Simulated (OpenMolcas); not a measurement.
# A workflow on PO (Phosphorus monoxide)

Wanted: the energy (ROHF/ANO-RCC-MB), then the vertical excitations (CASSCF(3,3)/ANO-RCC-VDZP), then the excited states (CASPT2(3,3)/ANO-RCC-VDZP) of PO (Phosphorus monoxide). 

Program for the calculation: OpenMolcas 26.06.

2 further runs of the same task are left out: 2 set aside as unsound or not needed.

**What is known from experiment.**

Q: How long is the bond?
A: Ultraviolet spectroscopy gives an equilibrium length $r_e = 1.4759$ Å [6]. An older compiled distance is $147.4$ pm [5]. Another old value, $1.449$ Å [4], is too short: it disagrees with the rotational constant below, whereas $1.4759$ Å fits it.

Q: What is the rotational constant?
A: For $^{31}\mathrm{P}^{16}\mathrm{O}$ in its $X\,^2\Pi$ ground state, the compiled $B_e$ is $0.7337$ cm$^{-1}$ [1].

Q: How far is the ground state split?
A: The two components of $X\,^2\Pi$ lie $223.8$ cm$^{-1}$ apart, an old value read from the heads of electronic bands [8].

Q: How strongly does PO bind an electron?
A: Compiled electron affinities of the neutral radical are $1.092$ eV [3] and $1.11$ eV [2], the latter being the older value. Spin-orbit coupling lowers neutral PO by half the doublet splitting, so a calculation without it overestimates the affinity by roughly $0.01$ eV on this account.

Q: How strong is the bond?
A: The compiled bond energy is $141$ kcal/mol [7]. Zero-point vibration takes up roughly $2$ kcal/mol of the well depth, so a static calculation should give a larger figure than a dissociation energy counted from the lowest vibrational level.

Sources

[1] a printed reference work, on spectroscopic constants of diatomic molecules
[2] a printed reference work, on molecular dipole moments, polarizabilities and electron affinities
[3] a printed reference work, on electron affinities of atoms and small molecules
[4] a printed reference work, on dissociation energies and lengths of chemical bonds
[5] a printed reference work, on bond energies and lengths of gaseous monoxides
[6] a printed reference work, on gas-phase molecular structures of inorganic molecules
[7] a printed reference work, on lone pairs, electronegativity and diatomic bond energies
[8] a printed reference work, on spectroscopic constants of diatomic molecules

This is context; the session makes no direct comparison.

### Step 1. The structure to begin with

PO: 2 atoms, total charge 0, spin state doublet. SMILES: `O=[P]`. The coordinates come from a PBE0-D4/def2-TZVP relaxation.

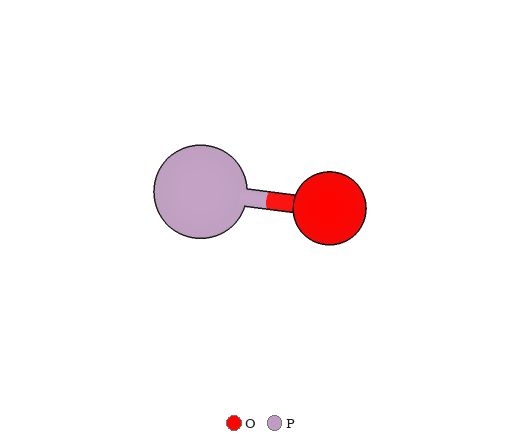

Viewed from a chosen angle; oxygen red, phosphorus pink.

### Step 2. The energy at ROHF/ANO-RCC-MB (DKH2) (run 1)

File step1.input:

```
* OP Hartree-Fock

&GATEWAY
 Coord
 2
 bohr
 O      0.00000000     0.00000000    -0.01785791
 P      0.00000000     0.00000000     2.76757950
 Basis=ANO-RCC-MB
 Group=NoSym

&SEWARD

&SCF
 UHF
 Spin=2
 PrOrbitals=1 1

&RASSCF
 FileOrb=$Project.UnaOrb
 Spin=2
 Nactel=1 0 0
 Inactive=11
 Ras2=1
 OutOrbitals=Canonical
 OrbListing=Nothing
```

Started as:

```console
$ export MOLCAS_MEM=1860
$ pymolcas step1.input > step1.log
```

Log:

```text
--- Start Module: gateway ---
[...]
--- Stop Module: gateway /rc=_RC_ALL_IS_WELL_ ---
[...]
      Basis functions           14
[...]
--- Start Module: scf ---
[...]
       Convergence after  17 Iterations
[...]
::    Total SCF energy                               -416.2966641103
[...]
      Total spin, S                                     0.5009583181
[...]
--- Stop Module: scf /rc=_RC_ALL_IS_WELL_ ---
--- Start Module: rasscf ---
[...]
      Number of active orbitals                  1
[...]
      Spin quantum number                      0.5
[...]
      Active orbitals                            1
[...]
      Number of CSFs                             1
[...]
      Number of root(s) required                 1
[...]
      Convergence after  9 iterations
[...]
      printout of CI-coefficients larger than  0.05 for root  1
      energy=    -416.296304
      conf/sym  1     Coeff  Weight
             1  u   1.00000 1.00000
      Natural orbitals and occupation numbers for root  1
      sym 1:   1.000000
      ************************************************************************************************************************
      *                                                    Final results                                                     *
[...]
::    RASSCF root number  1 Total energy:   -416.29630416
[...]
      Total electronic charge=   23.000000
      Total            charge=   -0.000000
[...]
      Dipole Moment (debye):
      Origin of the operator (angstrom)=    0.0000    0.0000    0.9626
                   X= -6.5055E-14               Y= -5.5912E-13               Z=  2.0384E+00           Total=  2.0384E+00
      Quadrupole Moment (debye*angstrom):
[...]
--- Stop Module: rasscf /rc=_RC_ALL_IS_WELL_ ---
[...]
```

Run time: 2.8 s. Hardware: 1 thread of Arm Neoverse V2, shared host; peak memory 0.37 GiB.

### Step 3. The excited states at CASSCF(3,3)/ANO-RCC-VDZP (DKH2, RICD fitting, 3 states averaged) (run 2)

File step2.input:

```
&GATEWAY
 Coord
 2
 bohr
 O      0.00000000     0.00000000    -0.01785791
 P      0.00000000     0.00000000     2.76757950
 Basis=ANO-RCC-MB
 Group=NoSym

&SEWARD

&RASSCF
 FileOrb=$CurrDir/step1.RasOrb
 Spin=2
 Nactel=3 0 0
 Inactive=10
 Ras2=3
 CIRoot=3 3 1
 OrbListing=Nothing
>>> COPY $Project.RunFile RUNFIL1
>>> COPY $Project.RasOrb INPORB

&GATEWAY
 Coord
 2
 bohr
 O      0.00000000     0.00000000    -0.01785791
 P      0.00000000     0.00000000     2.76757950
 Basis=ANO-RCC-VDZP
 Group=NoSym
 RICD

&SEWARD
>>> COPY $Project.RunFile RUNFIL2

&EXPBAS

&RASSCF
 FileOrb=$Project.ExpOrb
 Spin=2
 Nactel=3 0 0
 Inactive=10
 Ras2=3
 CIRoot=3 3 1
 OrbListing=Nothing
 OrbAppear=Compact
```

Started as:

```console
$ export MOLCAS_MEM=1860
$ pymolcas step2.input > step2.log
```

Log:

```text
--- Start Module: gateway ---
[...]
--- Stop Module: gateway /rc=_RC_ALL_IS_WELL_ ---
[...]
      Basis functions           14
[...]
      Number of active orbitals                  3
[...]
      Spin quantum number                      0.5
[...]
      Active orbitals                            3
[...]
      Number of CSFs                             8
[...]
      Number of root(s) required                 3
[...]
      Convergence after 15 iterations
[...]
      Natural orbitals and occupation numbers for root  1
      sym 1:   1.994390   0.005610   1.000000
      Natural orbitals and occupation numbers for root  2
      sym 1:   1.994390   1.000000   0.005610
      Natural orbitals and occupation numbers for root  3
      sym 1:   1.000000   1.000012   0.999988
      ************************************************************************************************************************
      *                                                    Final results                                                     *
[...]
::    RASSCF root number  1 Total energy:   -416.29610282
::    RASSCF root number  2 Total energy:   -416.29610273
::    RASSCF root number  3 Total energy:   -416.11747335
[...]
      Basis functions           32
[...]
      Convergence after 14 iterations
[...]
      Natural orbitals and occupation numbers for root  1
      sym 1:   1.981923   1.000000   0.018077
      Natural orbitals and occupation numbers for root  2
      sym 1:   1.981923   0.018077   1.000000
      Natural orbitals and occupation numbers for root  3
      sym 1:   1.000000   1.000000   1.000000
[...]
::    RASSCF root number  1 Total energy:   -416.47584604
::    RASSCF root number  2 Total energy:   -416.47584604
::    RASSCF root number  3 Total energy:   -416.24312527
[...]
      Total electronic charge=   23.000000
      Total            charge=   -0.000000
[...]
```

It took 5.7 s on 1 thread of Arm Neoverse V2, shared host; peak memory 0.37 GiB.

### Step 4. The vertical excitations at CASPT2(3,3)/ANO-RCC-VDZP (DKH2, RICD fitting, ipea shift 0.25 Eh, pt2 variant MS, 3 states averaged) (run 3)

File step3.inp:

```
* OP CASPT2
>>> EXPORT MOLCAS_PRINT=2

&GATEWAY
  Coord
  2
  bohr
  O      0.00000000     0.00000000    -0.01785791
  P      0.00000000     0.00000000     2.76757950
  Basis=ANO-RCC-VDZP
  Group=NoSym
  RICD

&SEWARD

&RASSCF
  FileOrb=$CurrDir/step2.RasOrb
  Spin=2
  Nactel=3 0 0
  Inactive=10
  Ras2=3
  CIRoot=3 3 1
  OrbListing=Nothing
  OrbAppear=Compact

&CASPT2
  Multistate=all
  Imaginary=0.2

&RASSI
  NrOfJobIphs=1 all
  IphNames
  JOBMIX
  EJob
```

Started as:

```console
$ export MOLCAS_MEM=1860
$ pymolcas step3.inp > step3.log
```

Log:

```text
--- Start Module: gateway ---
[...]
--- Stop Module: gateway /rc=_RC_ALL_IS_WELL_ ---
[...]
      Basis functions           32
[...]
      Number of active orbitals                  3
[...]
      Spin quantum number                      0.5
[...]
      Active orbitals                            3
[...]
      Number of CSFs                             8
[...]
      Number of root(s) required                 3
[...]
      Convergence after  4 iterations
[...]
      printout of CI-coefficients larger than  0.05 for root  1
      energy=    -416.475846
      conf/sym  111     Coeff  Weight
             1  2u0   0.56367 0.31773
             3  20u   0.82051 0.67324
             5  02u  -0.07836 0.00614
             8  0u2   0.05383 0.00290
[...]
      Natural orbitals and occupation numbers for root  1
      sym 1:   1.981923   0.018077   1.000000
      Natural orbitals and occupation numbers for root  2
      sym 1:   1.981923   1.000000   0.018077
      Natural orbitals and occupation numbers for root  3
      sym 1:   1.000000   1.000000   1.000000
      ************************************************************************************************************************
      *                                                    Final results                                                     *
[...]
::    RASSCF root number  1 Total energy:   -416.47584605
::    RASSCF root number  2 Total energy:   -416.47584605
[...]
      Total electronic charge=   23.000000
      Total            charge=   -0.000000
[...]
--- Start Module: caspt2 ---
[...]
::    MS-CASPT2 Root  3     Total energy:   -416.56396758
[...]
--- Stop Module: caspt2 /rc=_RC_ALL_IS_WELL_ ---
[...]
::    RASSI State    1     Total energy:    -416.77028921587316
::    RASSI State    2     Total energy:    -416.77028920416558
::    RASSI State    3     Total energy:    -416.56396757761581
[...]
```

It took 3.3 s on 1 thread of Arm Neoverse V2, shared host; peak memory 0.083 GiB.

### Step 5. Summary of results

| quantity | value |
| --- | --- |
| run 1, ROHF/ANO-RCC-MB: total energy | -416.29630 Eh |
| run 1, ROHF/ANO-RCC-MB: dipole moment | 2.04 D |
| run 2, CASSCF(3,3)/ANO-RCC-VDZP | no result (a known fault or a wrong state: its values are left out) |
| run 3, CASPT2(3,3)/ANO-RCC-VDZP | no result (a known fault or a wrong state: its values are left out) |

In words: 2 of the 3 runs ended normally but are set aside, since settings or state are in doubt.
